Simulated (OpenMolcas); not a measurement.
# GeH3F (fluorogermane), step by step

We compute the energy (singlet GeH3F, HF/ANO-RCC-MB), then a single-point energy (singlet GeH3F, CASSCF(4,4)/ANO-RCC-VTZP), then the energy (singlet GeH3F, CASPT2(4,4)/ANO-RCC-VTZP), then a single-point energy (doublet GeH3F+, CASPT2(3,4)/ANO-RCC-VTZP) of FGeH3. 

Program for the calculation: OpenMolcas 26.06.

**Experimental background.**

Vibrational spectroscopy of the gas gives all six fundamentals of this C₃ᵥ molecule, here as compiled values. The Ge–H stretches lie at 2120.6 cm⁻¹ (ν₁, a₁) and 2131.8 cm⁻¹ (ν₄, e) [1]. The GeH₃ deformations follow at 859.0 cm⁻¹ (ν₂, a₁) and 874.2 cm⁻¹ (ν₅, e), the Ge–F stretch at 689.1 cm⁻¹ (ν₃, a₁) and the GeH₃ rock at 642.5 cm⁻¹ (ν₆, e) [1]. These are observed fundamentals, so they include anharmonicity. It matters most for the Ge–H stretches, where harmonic wavenumbers lie higher by very roughly 70 cm⁻¹.

Microwave and infrared spectroscopy together give a Ge–F bond length of 1.732 Å in the gas, also a compiled value [2]. Zero-point motion generally makes a bond length derived from rotational constants slightly longer than the equilibrium one, here by perhaps a few thousandths of an ångström.

Photoelectron spectroscopy of the gas gives a compiled vertical ionisation energy of 12.3 eV for the 2e orbital [3]. The label counts valence orbitals only, since an all-electron numbering would also include e orbitals of the germanium core. The matching calculated quantity is the energy difference between cation and neutral molecule, both at the neutral geometry; an adiabatic value would also include the relaxation of the cation.

Sources

[1] a printed reference work, on vibrational frequencies of small polyatomic molecules
[2] a printed reference work, on gas-phase molecular structures, bond lengths and angles
[3] a printed reference work, on photoelectron ionization energies of small inorganic molecules

The runs below aren't set against these values.

### Step 1. Starting point

GeH3F: 5 atoms, total charge 0, spin state singlet. As SMILES, `[F][GeH3]`. The coordinates come from a PBE0-D4/def2-TZVP relaxation.

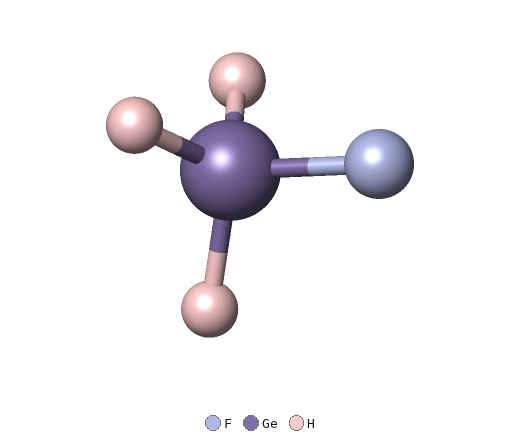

Viewed from a chosen angle; fluorine light blue, germanium purple, hydrogen pink.

### Step 2. The energy at HF/ANO-RCC-MB (DKH2) (run 1)

step1.input

```
&GATEWAY
 Coord
 5
 angstrom
 F       -1.046500       0.474300       1.162200
 Ge       0.068200      -0.041600      -0.072800
 H        1.331000      -0.512000       0.658600
 H       -0.627800      -1.178000      -0.831200
 H        0.325100       1.183600      -0.958100
 Basis = ANO-RCC-MB
 Group = NoSym

&SEWARD

&SCF
 PrOrbitals = 1 1
```

Launch:

```
$ export MOLCAS_MEM=1860
$ pymolcas step1.input > step1.log
```

Log:

```text
--- Start Module: gateway ---
[...]
--- Stop Module: gateway /rc=_RC_ALL_IS_WELL_ ---
--- Start Module: seward ---
[...]
      Basis functions           26
--- Stop Module: seward /rc=_RC_ALL_IS_WELL_ ---
[...]
--- Start Module: scf ---
[...]
       Convergence after   8 Iterations
[...]
::    Total SCF energy                              -2198.2209582657
[...]
      Total spin, S                                     0.0000000000
[...]
      Total electronic charge=   44.000000
      Total            charge=   -0.000000
[...]
      Dipole Moment (debye):
      Origin of the operator (angstrom)=   -0.1439    0.0565    0.1622
                   X=  1.5379E+00               Y= -7.1137E-01               Z= -1.7042E+00           Total=  2.4033E+00
      Quadrupole Moment (debye*angstrom):
[...]
--- Stop Module: scf /rc=_RC_ALL_IS_WELL_ ---
[...]
```

It took 3 s on 1 thread of Arm Neoverse V1, shared host; peak memory 0.42 GiB.

### Step 3. The energy at CASSCF(4,4)/ANO-RCC-VTZP (DKH2, RICD fitting) (run 2)

step2.input

```
>>> EXPORT MOLCAS_PRINT=2
&GATEWAY
COORD
5
angstrom
F       -1.046500       0.474300       1.162200
Ge       0.068200      -0.041600      -0.072800
H        1.331000      -0.512000       0.658600
H       -0.627800      -1.178000      -0.831200
H        0.325100       1.183600      -0.958100
BASIS
ANO-RCC-MB
GROUP
NoSym
&SEWARD
&RASSCF
FILEORB
$CurrDir/step1.ScfOrb
SPIN
1
NACTEL
4 0 0
INACTIVE
20
RAS2
4
ORBLISTING
Nothing
>>> COPY $Project.RunFile RUNFIL1
>>> COPY $Project.RasOrb INPORB
&GATEWAY
COORD
5
angstrom
F       -1.046500       0.474300       1.162200
Ge       0.068200      -0.041600      -0.072800
H        1.331000      -0.512000       0.658600
H       -0.627800      -1.178000      -0.831200
H        0.325100       1.183600      -0.958100
BASIS
ANO-RCC-VTZP
GROUP
NoSym
RICD
&SEWARD
>>> COPY $Project.RunFile RUNFIL2
&EXPBAS
&RASSCF
FILEORB
$Project.ExpOrb
SPIN
1
NACTEL
4 0 0
INACTIVE
20
RAS2
4
ORBLISTING
Nothing
ORBAPPEAR
Compact
```

Launch:

```
$ export MOLCAS_MEM=1860
$ pymolcas step2.input > step2.log
```

Log:

```text
--- Start Module: gateway ---
[...]
--- Stop Module: gateway /rc=_RC_ALL_IS_WELL_ ---
[...]
      Basis functions           26
[...]
      Number of active orbitals                  4
[...]
      Spin quantum number                      0.0
[...]
      Active orbitals                            4
[...]
      Number of CSFs                            20
[...]
      Number of root(s) required                 1
[...]
      Convergence after 21 iterations
[...]
      printout of CI-coefficients larger than  0.05 for root  1
      energy=   -2198.250046
      conf/sym  1111     Coeff  Weight
             1  2200  -0.98657 0.97333
             6  2020   0.06469 0.00418
             8  2002   0.08012 0.00642
            10  udud  -0.10470 0.01096
            14  0202   0.06327 0.00400
      Natural orbitals and occupation numbers for root  1
      sym 1:   1.978860   1.967455   0.021501   0.032184
      ************************************************************************************************************************
      *                                                    Final results                                                     *
[...]
::    RASSCF root number  1 Total energy:  -2198.25004590
[...]
      Basis functions          115
[...]
--- Start Module: expbas ---
[...]
      Convergence after 14 iterations
[...]
      Natural orbitals and occupation numbers for root  1
      sym 1:   1.982248   1.975426   0.015978   0.026348
      ************************************************************************************************************************
      *                                                    Final results                                                     *
[...]
::    RASSCF root number  1 Total energy:  -2198.40808748
[...]
      Total electronic charge=   44.000000
      Total            charge=   -0.000000
[...]
```

Run time: 21 s. Hardware: 1 thread of Arm Neoverse V1, shared host; peak memory 0.42 GiB.

Run 3 isn't shown in full; the table further down has it.

### Step 4. The doublet cation: a single-point energy at CASPT2(3,4)/ANO-RCC-VTZP (DKH2, RICD fitting, ipea shift 0.25 Eh, pt2 variant SS) (run 4)

step4.inp

```
* FGeH3 CASPT2

&GATEWAY
  COORD
  5
  angstrom
  F       -1.046500       0.474300       1.162200
  Ge       0.068200      -0.041600      -0.072800
  H        1.331000      -0.512000       0.658600
  H       -0.627800      -1.178000      -0.831200
  H        0.325100       1.183600      -0.958100
  BASIS = ANO-RCC-VTZP
  GROUP = NoSym
  RICD

&SEWARD

&RASSCF
  FILEORB = $CurrDir/step2.RasOrb
  SPIN = 2
  NACTEL = 3 0 0
  INACTIVE = 20
  RAS2 = 4
  ORBLISTING = Nothing
  ORBAPPEAR = Compact

&CASPT2
  IMAGINARY = 0.2
```

Launch:

```
$ export MOLCAS_MEM=1860
$ pymolcas step4.inp > step4.log
```

Log:

```text
--- Start Module: gateway ---
[...]
--- Stop Module: gateway /rc=_RC_ALL_IS_WELL_ ---
[...]
      Basis functions          115
[...]
--- Start Module: rasscf ---
[...]
      Number of active orbitals                  4
[...]
      Spin quantum number                      0.5
[...]
      Active orbitals                            4
[...]
      Number of CSFs                            20
[...]
      Number of root(s) required                 1
[...]
      Convergence after 14 iterations
[...]
      printout of CI-coefficients larger than  0.05 for root  1
      energy=   -2197.953585
      conf/sym  1111     Coeff  Weight
             1  2u00  -0.97906 0.95855
             6  ud0u   0.14822 0.02197
             7  02u0  -0.05728 0.00328
            10  uu0d   0.08608 0.00741
            18  0u02  -0.08079 0.00653
      Natural orbitals and occupation numbers for root  1
      sym 1:   1.948340   1.001409   0.005929   0.044322
      ************************************************************************************************************************
      *                                                    Final results                                                     *
[...]
::    RASSCF root number  1 Total energy:  -2197.95358500
[...]
      Total electronic charge=   43.000000
      Total            charge=    1.000000
[...]
      Dipole Moment (debye):
      Origin of the operator (angstrom)=   -0.1439    0.0565    0.1622
                   X=  3.9120E+00               Y= -5.2818E-01               Z= -2.9851E+00           Total=  4.9491E+00
      Center of Charge (angstrom)
[...]
--- Stop Module: rasscf /rc=_RC_ALL_IS_WELL_ ---
[...]
      E2 (Variational):          -0.3402481085
      Total energy:           -2198.2938331064
[...]
      Reference weight:           0.92176
[...]
::    CASPT2 Root  1     Total energy:  -2198.29383311
[...]
```

It took 20 s on 1 thread of Arm Neoverse V1, shared host; peak memory 0.27 GiB.

### Step 5. Overview of the runs

```csv
run,level,integral approximation,active rule,partner,energy (Eh),dipole moment (D) of the reference,wall time
1,HF/ANO-RCC-MB (DKH2),none,–,base,-2198.220958,2.40,3 s
2,"CASSCF(4,4)/ANO-RCC-VTZP (DKH2, RICD fitting)",RICD,frontier window,base,-2198.408087,2.54,21 s
3,"CASPT2(4,4)/ANO-RCC-VTZP (DKH2, RICD fitting, ipea shift 0.25 Eh, pt2 variant SS)",RICD,frontier window,base,-2198.755108,2.54,15 s
4,"CASPT2(3,4)/ANO-RCC-VTZP (DKH2, RICD fitting, ipea shift 0.25 Eh, pt2 variant SS)",RICD,frontier window,cation,-2198.293833,–,20 s
```

### Step 6. Results

```
                                          quantity           value
                      doublet cation: total energy  -2198.29383 Eh
vertical ionisation energy (to the doublet cation)       12.552 eV
```

What this shows: Removing an electron at fixed nuclei costs 12.55 eV (1211 kJ/mol). In run 1 the basis is minimal, so the values are rough. All runs together took 60 s, the longest 21 s.
